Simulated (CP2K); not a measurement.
**doublet C2H7N+: a chain of runs**

Wanted: energy and forces (doublet C2H7N+, UPBE/DZVP-GTH), then energy and forces (singlet C2H7N, PBE/aug-DZVP-GTH), then energy and forces (doublet C2H7N+, UPBE/aug-DZVP-GTH), then energy and forces (singlet C2H7N, PBE/TZV2P-GTH), then energy and forces (doublet C2H7N+, UPBE/TZV2P-GTH), then energy and forces (singlet C2H7N, PBE/aug-TZV2P-GTH), then energy and gradient (doublet C2H7N+, UPBE/aug-TZV2P-GTH) of C2H7N. 

Program for the calculation: CP2K 2026.2.

1 further run of the same task is left out (set aside as unsound or not needed).

**What is known from experiment.**

Dimethylamine, (CH₃)₂NH: gas-phase measurements

Q: What are the shape and polarity of the free molecule?
A: A reference work gives a C–N bond length of 1.455 Å and a C–N–C angle of 111.5° [4]. The compiled total dipole moment is 1.03 D [3].

Q: How high is the barrier to inversion at nitrogen?
A: Microwave spectroscopy gives 4.4 ± 1.1 kcal/mol [2]. The uncertainty is a quarter of the barrier, so the value tests a calculation only coarsely.

Q: What are the thermochemical values of the gas?
A: At 298.15 K the compiled enthalpy of formation from the elements is −4.41 kcal/mol, and the standard entropy is 65.24 cal/(mol K) [1].

Q: How strongly are the N–H hydrogen and an added proton bound?
A: The compiled N–H bond dissociation enthalpy is 382.8 ± 8.4 kJ/mol at 298 K [6]. This is an older value, and later work puts it about 13 kJ/mol higher. The compiled proton affinity, for protonation at nitrogen, is 922.6 kJ/mol [7]; it rests on an older scale, and the modern evaluated value is about 7 kJ/mol higher. Zero-point energy lowers both quantities relative to purely electronic energy differences, by roughly 30 to 40 kJ/mol.

Q: What is known of the dimer?
A: In photoionization of neutral clusters, the protonated monomer appears from the dimer at 8.1 eV [5]. This is an ion-yield threshold, not the ionization energy of the single molecule.

Sources

[1] a printed reference work, on physical properties and handling of methylamines
[2] a printed reference work, on pyramidal nitrogen inversion barriers and tunneling splittings
[3] a printed reference work, on electric dipole moments of carbon-containing molecules
[4] a printed reference work, on structures of covalent nitrogen compounds and metal amides
[5] a printed reference work, on photoionization of ammonia and alkylamine clusters
[6] a printed reference work, on bond dissociation energies of polyatomic molecules
[7] a printed reference work, on basicity and complexation of saturated heterocycles

This is context; the session makes no direct comparison.

### Step 1. Starting point

C2H7N+ has 10 atoms, charge +1, and is taken as a doublet. SMILES of the parent species: `CNC`. The coordinates come from a PBE0-D4/def2-TZVP relaxation. That shape belongs to the parent species and isn't relaxed for this state.

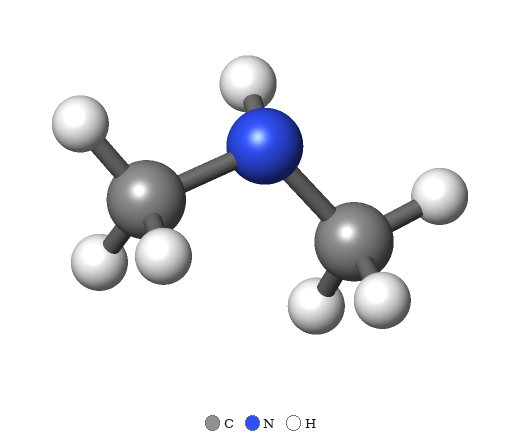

The structure, seen from a chosen angle (carbon grey, nitrogen blue, hydrogen white).

### Step 2. Energy and gradient at UPBE/DZVP-GTH (core potential) (run 1)

The input, molecule.xyz:

```xyz
10

C     -0.856700     0.407300    -0.748800
N     -0.459900    -0.174400     0.512500
C      0.945800    -0.503900     0.558500
H     -1.910600     0.690500    -0.714000
H     -0.740700    -0.334800    -1.544500
H     -0.268400     1.295100    -1.038900
H     -0.689100     0.456900     1.268600
H      1.158300    -1.294800    -0.167100
H      1.207400    -0.885700     1.547500
H      1.613700     0.343700     0.326200
```

The input, run.inp:

```
&GLOBAL
  PROJECT run
  RUN_TYPE ENERGY_FORCE
  PRINT_LEVEL MEDIUM
&END GLOBAL
&FORCE_EVAL
  METHOD QUICKSTEP
  &DFT
    BASIS_SET_FILE_NAME GTH_BASIS_SETS
    POTENTIAL_FILE_NAME GTH_POTENTIALS
    CHARGE 1
    MULTIPLICITY 2
    SPIN_POLARIZED T
    &QS
      METHOD GPW
      EPS_DEFAULT 1.0E-10
    &END QS
    &MGRID
      CUTOFF 400
      REL_CUTOFF 50
      NGRIDS 4
    &END MGRID
    &POISSON
      PERIODIC NONE
      POISSON_SOLVER WAVELET
    &END POISSON
    &SCF
      SCF_GUESS ATOMIC
      EPS_SCF 1.0E-06
      MAX_SCF 30
      &OT ON
        MINIMIZER CG
        PRECONDITIONER FULL_ALL
      &END OT
      &OUTER_SCF
        EPS_SCF 1.0E-06
        MAX_SCF 10
      &END OUTER_SCF
    &END SCF
    &XC
      &XC_FUNCTIONAL PBE
      &END XC_FUNCTIONAL
    &END XC
    &PRINT
      &MOMENTS
        PERIODIC F
        REFERENCE COM
        MAX_MOMENT 1
      &END MOMENTS
      &MO_CUBES
        NLUMO 3
        NHOMO -1
        WRITE_CUBE F
      &END MO_CUBES
      &HIRSHFELD OFF
      &END HIRSHFELD
    &END PRINT
  &END DFT
  &SUBSYS
    &CELL
      ABC [angstrom] 11.7 11.7 11.7
      PERIODIC NONE
    &END CELL
    &TOPOLOGY
      COORD_FILE_NAME molecule.xyz
      COORD_FILE_FORMAT XYZ
      &CENTER_COORDINATES
      &END CENTER_COORDINATES
    &END TOPOLOGY
    &KIND C
      BASIS_SET DZVP-GTH-q4
      POTENTIAL GTH-PBE-q4
    &END KIND
    &KIND N
      BASIS_SET DZVP-GTH-q5
      POTENTIAL GTH-PBE-q5
    &END KIND
    &KIND H
      BASIS_SET DZVP-GTH-q1
      POTENTIAL GTH-PBE-q1
    &END KIND
  &END SUBSYS
  &PRINT
    &FORCES ON
    &END FORCES
  &END PRINT
&END FORCE_EVAL
```

Run with:

```sh
$ OMP_NUM_THREADS=2 cp2k.psmp run.inp > run.out
```

Log:

```text
CP2K| version string:                                       CP2K version 2026.2
[...]
 GLOBAL| Method name                                                        CP2K
[...]
 GLOBAL| Run type                                                   ENERGY_FORCE
[...]
 DFT| Spin unrestricted (spin-polarized) Kohn-Sham calculation               UKS
 DFT| Multiplicity                                                             2
[...]
 DFT| Charge                                                                   1
[...]
 FUNCTIONAL| PBE:
 QS| Method:                                                                 GPW
[...]
 QS| Density cutoff [a.u.]:                                                200.0
[...]
 QS| Relative density cutoff [a.u.]:                                        25.0
[...]
                             - Atoms:                                         10
[...]
                             - Spherical basis functions:                     74
[...]
 Number of electrons:                                                         10
[...]
     1 OT CG       0.15E+00    5.4     0.13726928       -22.4071097142 -2.24E+01
[...]
    29 OT CG       0.14E+00    5.5     0.00000083       -25.1390061383 -1.56E-10
  *** SCF run converged in    29 steps ***
[...]
  Overlap energy of the core charge distribution:               0.00000169044524
  Self energy of the core charge distribution:                -61.39395240536156
  Core Hamiltonian energy:                                     19.00104622103652
  Hartree energy:                                              25.52320173330367
  Exchange-correlation energy:                                 -8.26930337773242
  Total energy:                                               -25.13900613830855
[...]
 HOMO - LUMO gap [eV] :    3.097579
 ENERGY| Total FORCE_EVAL ( QS ) energy [hartree]            -25.139006138369830
[...]
```

It took 3.7 min on 2 threads of Intel Xeon Platinum 8488C (Sapphire Rapids), shared host; peak memory 1.5 GiB.

### Step 3. Singlet neutral C2H7N: energy and forces at PBE/aug-DZVP-GTH (core potential) (run 2)

molecule.xyz is that of step 2.

The input, job.inp:

```
&GLOBAL
 PROJECT_NAME job
 RUN_TYPE ENERGY_FORCE
 PRINT_LEVEL MEDIUM
&END GLOBAL

&FORCE_EVAL
 METHOD QUICKSTEP
 &DFT
  BASIS_SET_FILE_NAME GTH_BASIS_SETS
  POTENTIAL_FILE_NAME GTH_POTENTIALS
  &QS
   METHOD GPW
   EPS_DEFAULT 1.0E-10
  &END QS
  &MGRID
   CUTOFF 400
   REL_CUTOFF 50
   NGRIDS 4
  &END MGRID
  &POISSON
   PERIODIC NONE
   POISSON_SOLVER WAVELET
  &END POISSON
  &SCF
   SCF_GUESS ATOMIC
   EPS_SCF 1.0E-06
   MAX_SCF 100
   ADDED_MOS 3
   &DIAGONALIZATION
    ALGORITHM STANDARD
   &END DIAGONALIZATION
   &MIXING
    METHOD DIRECT_P_MIXING
    ALPHA 0.4
   &END MIXING
  &END SCF
  &XC
   &XC_FUNCTIONAL PBE
   &END XC_FUNCTIONAL
  &END XC
  &PRINT
   &MOMENTS
    PERIODIC F
    REFERENCE COM
    MAX_MOMENT 1
   &END MOMENTS
   &MO ON
    ENERGIES T
    OCCUPATION_NUMBERS T
    NDIGITS 6
    &EACH
     QS_SCF 0
    &END EACH
    ADD_LAST NUMERIC
   &END MO
   &HIRSHFELD OFF
   &END HIRSHFELD
  &END PRINT
 &END DFT
 &SUBSYS
  &CELL
   ABC 11.7 11.7 11.7
   PERIODIC NONE
  &END CELL
  &TOPOLOGY
   COORD_FILE_NAME molecule.xyz
   COORD_FILE_FORMAT XYZ
   &CENTER_COORDINATES
   &END CENTER_COORDINATES
  &END TOPOLOGY
  &KIND C
   BASIS_SET aug-DZVP-GTH-q4
   POTENTIAL GTH-PBE-q4
  &END KIND
  &KIND N
   BASIS_SET aug-DZVP-GTH-q5
   POTENTIAL GTH-PBE-q5
  &END KIND
  &KIND H
   BASIS_SET aug-DZVP-GTH-q1
   POTENTIAL GTH-PBE-q1
  &END KIND
 &END SUBSYS
 &PRINT
  &FORCES ON
  &END FORCES
 &END PRINT
&END FORCE_EVAL
```

Run with:

```sh
$ OMP_NUM_THREADS=2 cp2k.psmp job.inp > job.out
```

Log:

```text
CP2K| version string:                                       CP2K version 2026.2
[...]
 GLOBAL| Method name                                                        CP2K
[...]
 GLOBAL| Run type                                                   ENERGY_FORCE
[...]
 DFT| Spin restricted Kohn-Sham (RKS) calculation                            RKS
 DFT| Multiplicity                                                             1
[...]
 DFT| Charge                                                                   0
[...]
 FUNCTIONAL| PBE:
 QS| Method:                                                                 GPW
[...]
 QS| Density cutoff [a.u.]:                                                200.0
[...]
 QS| Relative density cutoff [a.u.]:                                        25.0
[...]
                             - Atoms:                                         10
[...]
                             - Spherical basis functions:                    114
[...]
 Number of electrons:                                                         20
[...]
     1 P_Mix/Diag. 0.40E+00    3.9     1.03248993       -25.0336209239 -2.50E+01
[...]
    14 DIIS/Diag.  0.28E-06    2.8     0.00000031       -25.4585521079 -4.90E-13
  *** SCF run converged in    14 steps ***
[...]
  Overlap energy of the core charge distribution:               0.00000169044524
  Self energy of the core charge distribution:                -61.39395240536156
  Core Hamiltonian energy:                                     19.36389551654976
  Hartree energy:                                              25.15636504744857
  Exchange-correlation energy:                                 -8.58486195701268
  Total energy:                                               -25.45855210793067
[...]
 ENERGY| Total FORCE_EVAL ( QS ) energy [hartree]            -25.458552107930757
[...]
```

Run time: 51 s. Hardware: 2 threads of Intel Xeon Platinum 8488C (Sapphire Rapids), shared host; peak memory 1.1 GiB.

### Step 4. Energy and forces at UPBE/aug-DZVP-GTH (core potential) (run 3)

molecule.xyz is that of step 3.

The input, job.inp:

```
&GLOBAL
    PROJECT_NAME job
    RUN_TYPE ENERGY_FORCE
    PRINT_LEVEL MEDIUM
&END GLOBAL

&FORCE_EVAL
    METHOD Quickstep
    &DFT
        BASIS_SET_FILE_NAME GTH_BASIS_SETS
        POTENTIAL_FILE_NAME GTH_POTENTIALS
        CHARGE 1
        MULTIPLICITY 2
        LSD T
        ! Quickstep
        &QS
            METHOD GPW
            EPS_DEFAULT 1.0E-10
        &END QS
        &MGRID
            CUTOFF 400
            REL_CUTOFF 50
            NGRIDS 4
        &END MGRID
        ! no periodic images
        &POISSON
            PERIODIC NONE
            POISSON_SOLVER WAVELET
        &END POISSON
        &SCF
            SCF_GUESS ATOMIC
            EPS_SCF 1.0E-06
            MAX_SCF 30
            &OT
                MINIMIZER CG
                PRECONDITIONER FULL_ALL
            &END OT
            &OUTER_SCF
                EPS_SCF 1.0E-06
                MAX_SCF 10
            &END OUTER_SCF
        &END SCF
        &XC
            &XC_FUNCTIONAL PBE
            &END XC_FUNCTIONAL
        &END XC
        &PRINT
            &MOMENTS
                PERIODIC F
                REFERENCE COM
                MAX_MOMENT 1
            &END MOMENTS
            &MO_CUBES
                NLUMO 3
                NHOMO -1
                WRITE_CUBE F
            &END MO_CUBES
            &HIRSHFELD OFF
            &END HIRSHFELD
        &END PRINT
    &END DFT
    ! structure
    &SUBSYS
        &CELL
            ABC 11.7 11.7 11.7
            PERIODIC NONE
        &END CELL
        &TOPOLOGY
            COORD_FILE_NAME molecule.xyz
            COORD_FILE_FORMAT XYZ
            &CENTER_COORDINATES
            &END CENTER_COORDINATES
        &END TOPOLOGY
        &KIND C
            BASIS_SET aug-DZVP-GTH-q4
            POTENTIAL GTH-PBE-q4
        &END KIND
        &KIND N
            BASIS_SET aug-DZVP-GTH-q5
            POTENTIAL GTH-PBE-q5
        &END KIND
        &KIND H
            BASIS_SET aug-DZVP-GTH-q1
            POTENTIAL GTH-PBE-q1
        &END KIND
    &END SUBSYS
    ! extra output
    &PRINT
        &FORCES ON
        &END FORCES
    &END PRINT
&END FORCE_EVAL
```

Run with:

```sh
$ OMP_NUM_THREADS=2 cp2k.psmp -i job.inp -o job.out
```

Log:

```text
CP2K| version string:                                       CP2K version 2026.2
[...]
 GLOBAL| Method name                                                        CP2K
[...]
 GLOBAL| Run type                                                   ENERGY_FORCE
[...]
 DFT| Spin unrestricted (spin-polarized) Kohn-Sham calculation               UKS
 DFT| Multiplicity                                                             2
[...]
 DFT| Charge                                                                   1
[...]
 FUNCTIONAL| PBE:
 QS| Method:                                                                 GPW
[...]
 QS| Density cutoff [a.u.]:                                                200.0
[...]
 QS| Relative density cutoff [a.u.]:                                        25.0
[...]
                             - Atoms:                                         10
[...]
                             - Spherical basis functions:                    114
[...]
 Number of electrons:                                                         10
[...]
     1 OT CG       0.15E+00    5.0     0.10420406       -22.4895500929 -2.25E+01
[...]
    25 OT CG       0.17E+00    4.4     0.00000072       -25.1423646843 -2.99E-10
  *** SCF run converged in    25 steps ***
[...]
  Overlap energy of the core charge distribution:               0.00000169044524
  Self energy of the core charge distribution:                -61.39395240536156
  Core Hamiltonian energy:                                     19.01232453309102
  Hartree energy:                                              25.50542173807404
  Exchange-correlation energy:                                 -8.26616024059659
  Total energy:                                               -25.14236468434785
[...]
 HOMO - LUMO gap [eV] :    3.106738
 ENERGY| Total FORCE_EVAL ( QS ) energy [hartree]            -25.142364684458393
[...]
```

It took 3.1 min on 2 threads of Intel Xeon Platinum 8488C (Sapphire Rapids), shared host; peak memory 1.5 GiB.

Runs 4 to 6 aren't shown in full; the table further down has their settings and results.

### Step 5. Energy and forces at UPBE/aug-TZV2P-GTH (core potential) (run 7)

molecule.xyz is that of step 4.

The input, molecule.inp:

```
&GLOBAL
  PROJECT_NAME molecule
  RUN_TYPE ENERGY_FORCE
  PRINT_LEVEL MEDIUM
&END GLOBAL
&FORCE_EVAL
  METHOD Quickstep
  &DFT
    BASIS_SET_FILE_NAME GTH_BASIS_SETS
    POTENTIAL_FILE_NAME GTH_POTENTIALS
    CHARGE 1
    MULTIPLICITY 2
    UKS T
    &QS
      METHOD GPW
      EPS_DEFAULT 1.0E-10
    &END QS
    &MGRID
      CUTOFF 400
      REL_CUTOFF 50
      NGRIDS 4
    &END MGRID
    # isolated system
    &POISSON
      PERIODIC NONE
      POISSON_SOLVER WAVELET
    &END POISSON
    # SCF settings
    &SCF
      SCF_GUESS ATOMIC
      EPS_SCF 1.0E-06
      MAX_SCF 30
      &OT
        MINIMIZER CG
        PRECONDITIONER FULL_ALL
      &END OT
      &OUTER_SCF
        EPS_SCF 1.0E-06
        MAX_SCF 10
      &END OUTER_SCF
    &END SCF
    # exchange and correlation
    &XC
      &XC_FUNCTIONAL PBE
      &END XC_FUNCTIONAL
    &END XC
    # extra output
    &PRINT
      &MOMENTS
        PERIODIC F
        REFERENCE COM
        MAX_MOMENT 1
      &END MOMENTS
      &MO_CUBES
        NLUMO 3
        NHOMO -1
        WRITE_CUBE F
      &END MO_CUBES
      &HIRSHFELD OFF
      &END HIRSHFELD
    &END PRINT
  &END DFT
  # atoms, cell and kinds
  &SUBSYS
    # vacuum box
    &CELL
      ABC 11.7 11.7 11.7
      PERIODIC NONE
    &END CELL
    &TOPOLOGY
      COORD_FILE_NAME molecule.xyz
      COORD_FILE_FORMAT XYZ
      &CENTER_COORDINATES
      &END CENTER_COORDINATES
    &END TOPOLOGY
    &KIND C
      BASIS_SET aug-TZV2P-GTH-q4
      POTENTIAL GTH-PBE-q4
    &END KIND
    &KIND N
      BASIS_SET aug-TZV2P-GTH-q5
      POTENTIAL GTH-PBE-q5
    &END KIND
    &KIND H
      BASIS_SET aug-TZV2P-GTH-q1
      POTENTIAL GTH-PBE-q1
    &END KIND
  &END SUBSYS
  &PRINT
    &FORCES ON
    &END FORCES
  &END PRINT
&END FORCE_EVAL
```

Run with:

```sh
$ OMP_NUM_THREADS=2 cp2k.psmp -i molecule.inp -o molecule.out
```

Log:

```text
CP2K| version string:                                       CP2K version 2026.2
[...]
 GLOBAL| Method name                                                        CP2K
[...]
 GLOBAL| Run type                                                   ENERGY_FORCE
[...]
 DFT| Spin unrestricted (spin-polarized) Kohn-Sham calculation               UKS
 DFT| Multiplicity                                                             2
[...]
 DFT| Charge                                                                   1
[...]
 FUNCTIONAL| PBE:
 QS| Method:                                                                 GPW
[...]
 QS| Density cutoff [a.u.]:                                                200.0
[...]
 QS| Relative density cutoff [a.u.]:                                        25.0
[...]
                             - Atoms:                                         10
[...]
                             - Spherical basis functions:                    169
[...]
 Number of electrons:                                                         10
[...]
     1 OT CG       0.15E+00    5.2     0.07056635       -22.0360023839 -2.20E+01
[...]
     2 OT CG       0.39E+00    5.1     0.00000084       -25.1622158326 -1.38E-09
  *** SCF run converged in     2 steps ***
[...]
  Overlap energy of the core charge distribution:               0.00000169044524
  Self energy of the core charge distribution:                -61.39395240536156
  Core Hamiltonian energy:                                     19.02002622848386
  Hartree energy:                                              25.47533327198445
  Exchange-correlation energy:                                 -8.26362461817458
  Total energy:                                               -25.16221583262260
[...]
 HOMO - LUMO gap [eV] :    3.127596
 ENERGY| Total FORCE_EVAL ( QS ) energy [hartree]            -25.162215832715816
[...]
```

Run time: 4.2 min. Hardware: 2 threads of Intel Xeon Platinum 8488C (Sapphire Rapids), shared host; peak memory 1.5 GiB.

### Step 6. Overview of the runs

| run | level | iteration cap | solver | partner | energy (Eh) | HOMO energy (eV) | LUMO energy (eV) | ⟨S²⟩ | wall time |
| --- | --- | --- | --- | --- | --- | --- | --- | --- | --- |
| 1 | UPBE/DZVP-GTH (core potential) | 30 | OT | cation | -25.139006 | -14.15 | -12.09 | 0.753 | 3.7 min |
| 2 | PBE/aug-DZVP-GTH (core potential) | 100 | DIAG | base | -25.458552 | -4.96 | -0.51 | – | 51 s |
| 3 | UPBE/aug-DZVP-GTH (core potential) | 30 | OT | cation | -25.142365 | -14.20 | -12.13 | 0.753 | 3.1 min |
| 4 | PBE/TZV2P-GTH (core potential) | 100 | DIAG | base | -25.477866 | -4.91 | 0.73 | – | 37 s |
| 5 | UPBE/TZV2P-GTH (core potential) | 30 | OT | cation | -25.161938 | -14.23 | -12.13 | 0.753 | 2.6 min |
| 6 | PBE/aug-TZV2P-GTH (core potential) | 100 | DIAG | base | -25.479238 | -5.00 | -0.54 | – | 44 s |
| 7 | UPBE/aug-TZV2P-GTH (core potential) | 30 | OT | cation | -25.162216 | -14.23 | -12.14 | 0.753 | 4.2 min |

### Step 7. Results

| quantity | value |
| --- | --- |
| run 7, UPBE/aug-TZV2P-GTH: total energy | -25.16222 Eh |
| run 7, UPBE/aug-TZV2P-GTH: HOMO energy (highest over α and β) | -14.23 eV |
| run 7, UPBE/aug-TZV2P-GTH: LUMO energy (lowest over α and β) | -12.14 eV |
| run 7, UPBE/aug-TZV2P-GTH: ⟨S²⟩ | 0.753 |
| run 7, UPBE/aug-TZV2P-GTH: largest force on an atom | 3.910 eV/Å |
| vertical ionisation energy (to the doublet cation), PBE/aug-DZVP-GTH | 8.604 eV |
| vertical ionisation energy (to the doublet cation), PBE/TZV2P-GTH | 8.597 eV |
| vertical ionisation energy (to the doublet cation), PBE/aug-TZV2P-GTH | 8.627 eV |

**Reading.** At PBE/aug-DZVP-GTH: removing an electron at fixed nuclei costs 8.60 eV (830 kJ/mol). −ε(HOMO) before ionisation, 4.96 eV, is 3.65 eV below this ionisation energy. At PBE/TZV2P-GTH: the vertical ionisation energy comes to 8.60 eV (829 kJ/mol). The negative HOMO energy of the first species, 4.91 eV, lies 3.69 eV below that difference. At PBE/aug-TZV2P-GTH: the vertical ionisation energy comes to 8.63 eV (832 kJ/mol). −ε(HOMO) before ionisation, 5.00 eV, is 3.63 eV below this ionisation energy. All runs together took 16 min, the longest 4.2 min.
